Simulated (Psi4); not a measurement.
# M06-L/def2-QZVPP (density fitting, sweep point 12) run of SiH3Br (SiBrH3)

Aim: the vertical ionisation energy of SiH3Br (SiBrH3) at M06-L/def2-QZVPP (density fitting, sweep point 12), from 2 runs. 

Program for the calculation: Psi4 1.11.

4 further runs of the same task are left out: 2 that didn't finish, 2 set aside as unsound or not needed.

**Experimental background.**

All values here refer to gaseous SiH₃Br and are taken from reference compilations.

Microwave spectroscopy gives the Si–Br bond length. One compilation lists 2.210 Å [4]; another lists 2.209 Å [3], an old value that is labelled as an equilibrium length but is probably an effective one. An effective length includes zero-point motion and would normally exceed the minimum-energy distance by a few thousandths of an ångström, more than the difference between the two entries.

Four of the molecule's six fundamentals, all from vibrational spectroscopy, are given here. The two Si–H stretches nearly coincide, with the symmetric ν₁ (a₁) at 2200 cm⁻¹ and the degenerate ν₄ (e) at 2196 cm⁻¹ [2]. The symmetric SiH₃ deformation ν₂ (a₁) lies at 930 cm⁻¹, and the Si–Br stretch ν₃ (a₁) at 430 cm⁻¹ [2]. These are observed transitions, not harmonic frequencies. Anharmonicity matters most for the Si–H stretches, whose harmonic wavenumbers lie higher by roughly 80 cm⁻¹, far more than the separation of ν₁ and ν₄.

Gas-phase measurement of the electric dipole moment gives a total of 1.33 ± 0.03 D [1].

Photoelectron spectroscopy of the gas gives a Si 2p binding energy of 108.0 eV [5], quoted as one energy for the 2p level as a whole.

Sources

[1] a printed reference work, on gas-phase electric dipole moments of inorganic molecules
[2] a printed reference work, on vibrational frequencies of small polyatomic molecules
[3] a printed reference work, on microwave rotational spectra and molecular bond lengths
[4] a printed reference work, on gas-phase molecular structures of inorganic molecules
[5] a printed reference work, on core-level binding energies from photoelectron spectroscopy

The runs below aren't set against these values.

## (1) The molecule

The species is SiH3Br (5 atoms), meant as a singlet with charge 0. As SMILES, `[H][Si]([H])([H])Br`. The shape is that of a GFN2-xTB optimisation.

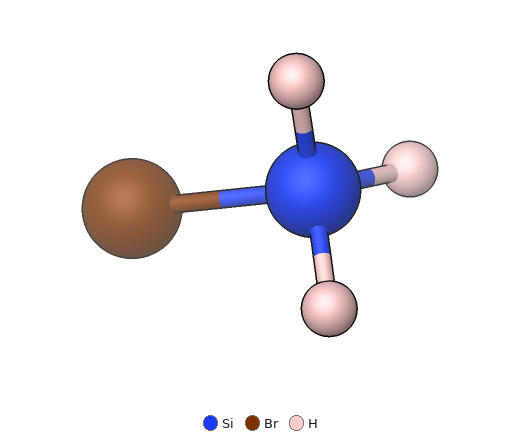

The structure, seen from a chosen angle (silicon blue, bromine brown, hydrogen pink).

## (2) The energy at M06-L/def2-QZVPP (density fitting, sweep point 12)

Contents of calc.py:

```python
import psi4

psi4.set_memory('1600 MB')
psi4.set_num_threads(1)
psi4.set_output_file('run.log', False)

molecule = psi4.geometry("""
0 1
Si    -0.001670     0.001880    -0.207420
Br     0.013160    -0.019750     2.002820
H      1.396060     0.010900    -0.606440
H     -0.707900     1.215780    -0.582090
H     -0.699650    -1.208820    -0.606880
symmetry c1
""")

psi4.set_options({
    'puream': True,
    'scf_type': 'df',
    'dft_radial_points': 99,
    'dft_spherical_points': 590,
})

E, wfn = psi4.energy("m06-l/def2-QZVPP", return_wfn=True)
print('E =', round(E, 9))
```

On the command line:

```console
python calc.py
```

run.log:

```text
[...]
  Running in c1 symmetry.
[...]
  Nuclear repulsion =  152.061548320894701
[...]
  Multiplicity = 1
[...]
  Nalpha       = 26
  Nbeta        = 26
[...]
    Number of basis functions: 249
[...]
   @DF-RKS iter   1: -2864.96879375460867   -1.25427e+00   9.03513e-03 DIIS/ADIIS
[...]
   @DF-RKS iter   8: -2865.46229417255608   -2.40693e-07   4.72914e-07 DIIS
[...]
    Orbital Energies [Eh]
    ---------------------
    Doubly Occupied:
       1A   -482.103864     2A    -65.848944     3A    -62.358054
       4A    -56.062681     5A    -56.060380     6A    -56.060379
       7A     -8.684162     8A     -6.453545     9A     -6.445876
      10A     -6.445874    11A     -5.268786    12A     -3.580028
      13A     -3.575580    14A     -3.575579    15A     -2.526093
      16A     -2.524084    17A     -2.524082    18A     -2.518379
      19A     -2.518378    20A     -0.733938    21A     -0.516986
      22A     -0.356606    23A     -0.356570    24A     -0.338396
      25A     -0.268317    26A     -0.268283
[...]
  @DF-RKS Final Energy: -2865.46229417255608
   => Energetics <=
    Nuclear Repulsion Energy =            152.0615483208947012
    One-Electron Energy =               -4289.5826341431875335
    Two-Electron Energy =                1385.4511916897854462
    DFT Exchange-Correlation Energy =    -113.3924000400489689
    Empirical Dispersion Energy =           0.0000000000000000
    VV10 Nonlocal Energy =                  0.0000000000000000
    Total Energy =                      -2865.4622941725560850
[...]
 Multipole Moments:
 ------------------------------------------------------------------------------------
     Multipole            Electronic (a.u.)      Nuclear  (a.u.)        Total (a.u.)
 ------------------------------------------------------------------------------------
 L = 1.  Multiply by 2.5417464519 to convert [e a0] to [Debye]
 Dipole X            :          0.0675776           -0.0718286           -0.0042511
 Dipole Y            :         -0.1021773            0.1075018            0.0053245
 Dipole Z            :         10.3421571          -10.9102759           -0.5681188
 Magnitude           :                                                    0.5681597
[...]
```

Standard output:

```text
E = -2865.462294173
```

Wall time 36 s (1 thread of Intel Xeon 6975P-C (Granite Rapids), shared host); peak memory 1.3 GiB.

## (3) The doublet cation at the same level

Contents of job.py:

```python
import psi4

psi4.set_memory('1600 MB')
psi4.set_num_threads(1)
psi4.core.set_output_file('output.dat', False)

mol = psi4.geometry("""
1 2
Si    -0.001670     0.001880    -0.207420
Br     0.013160    -0.019750     2.002820
H      1.396060     0.010900    -0.606440
H     -0.707900     1.215780    -0.582090
H     -0.699650    -1.208820    -0.606880
symmetry c1
""")

options = {'basis': 'def2-QZVPP', 'reference': 'uks', 'puream': True, 'scf_type': 'df', 'dft_radial_points': 99, 'dft_spherical_points': 590, 'maxiter': 150}
psi4.set_options(options)

E = psi4.energy('M06-L')
print(f'total energy {E:.8f} hartree = {E * 27.211386:.5f} eV')
```

On the command line:

```console
python job.py
```

output.dat:

```text
[...]
  Running in c1 symmetry.
[...]
  Nuclear repulsion =  152.061548320894701
[...]
  Multiplicity = 2
[...]
  Nalpha       = 26
  Nbeta        = 25
[...]
    Number of basis functions: 249
[...]
   @DF-UKS iter   1: -2864.67898794616940   -9.64467e-01   8.54869e-03 DIIS/ADIIS
[...]
   @DF-UKS iter  19: -2865.07651806981539   -9.99228e-07   7.02896e-07 DIIS
[...]
   @S^2 Observed:                7.556712839E-01
[...]
    Orbital Energies [Eh]
    ---------------------
    Alpha Occupied:
       1A   -482.426559     2A    -66.081501     3A    -62.678619
       4A    -56.386169     5A    -56.382033     6A    -56.379625
       7A     -9.003185     8A     -6.776736     9A     -6.767156
      10A     -6.759211    11A     -5.502543    12A     -3.814829
      13A     -3.809698    14A     -3.807844    15A     -2.849328
      16A     -2.848117    17A     -2.842186    18A     -2.834874
      19A     -2.834134    20A     -1.043645    21A     -0.755500
      22A     -0.618755    23A     -0.605642    24A     -0.586380
      25A     -0.562292    26A     -0.532349
    Alpha Virtual:
[...]
  @DF-UKS Final Energy: -2865.07651806981539
   => Energetics <=
    Nuclear Repulsion Energy =            152.0615483208947012
    One-Electron Energy =               -4274.6902278275538265
    Two-Electron Energy =                1370.6396916723028880
    DFT Exchange-Correlation Energy =    -113.0875302354594396
    Empirical Dispersion Energy =           0.0000000000000000
    VV10 Nonlocal Energy =                  0.0000000000000000
    Total Energy =                      -2865.0765180698153927
[...]
 Multipole Moments:
 ------------------------------------------------------------------------------------
     Multipole            Electronic (a.u.)      Nuclear  (a.u.)        Total (a.u.)
 ------------------------------------------------------------------------------------
 L = 1.  Multiply by 2.5417464519 to convert [e a0] to [Debye]
 Dipole X            :          0.1784713           -0.0718286            0.1066427
 Dipole Y            :         -0.0931943            0.1075018            0.0143075
 Dipole Z            :          9.7770054          -10.9102759           -1.1332704
 Magnitude           :                                                    1.1383669
[...]
```

Standard output:

```text
total energy -2865.07651807 hartree = -77962.70305 eV
```

Wall time 2 min (1 thread of Intel Xeon 6975P-C (Granite Rapids), shared host); peak memory 1.3 GiB.

## (4) Summary of results

Level: M06-L/def2-QZVPP (density fitting, sweep point 12).

| quantity | value |
| --- | --- |
| singlet SiH3Br: total energy | -2865.46229 Eh |
| singlet SiH3Br: dipole moment | 1.44 D |
| singlet SiH3Br: HOMO energy | -7.30 eV |
| singlet SiH3Br: LUMO energy | -0.58 eV |
| singlet SiH3Br: HOMO–LUMO gap | 6.72 eV |
| doublet cation: total energy | -2865.07652 Eh |
| doublet cation: HOMO energy (highest over α and β) | -14.19 eV |
| doublet cation: LUMO energy (lowest over α and β) | -13.77 eV |
| doublet cation: ⟨S²⟩ | 0.756 |
| vertical ionisation energy (to the doublet cation) | 10.498 eV |

What this shows: The vertical ionisation energy comes to 10.50 eV (1013 kJ/mol). −ε(HOMO) before ionisation, 7.30 eV, is 3.20 eV below this ionisation energy.
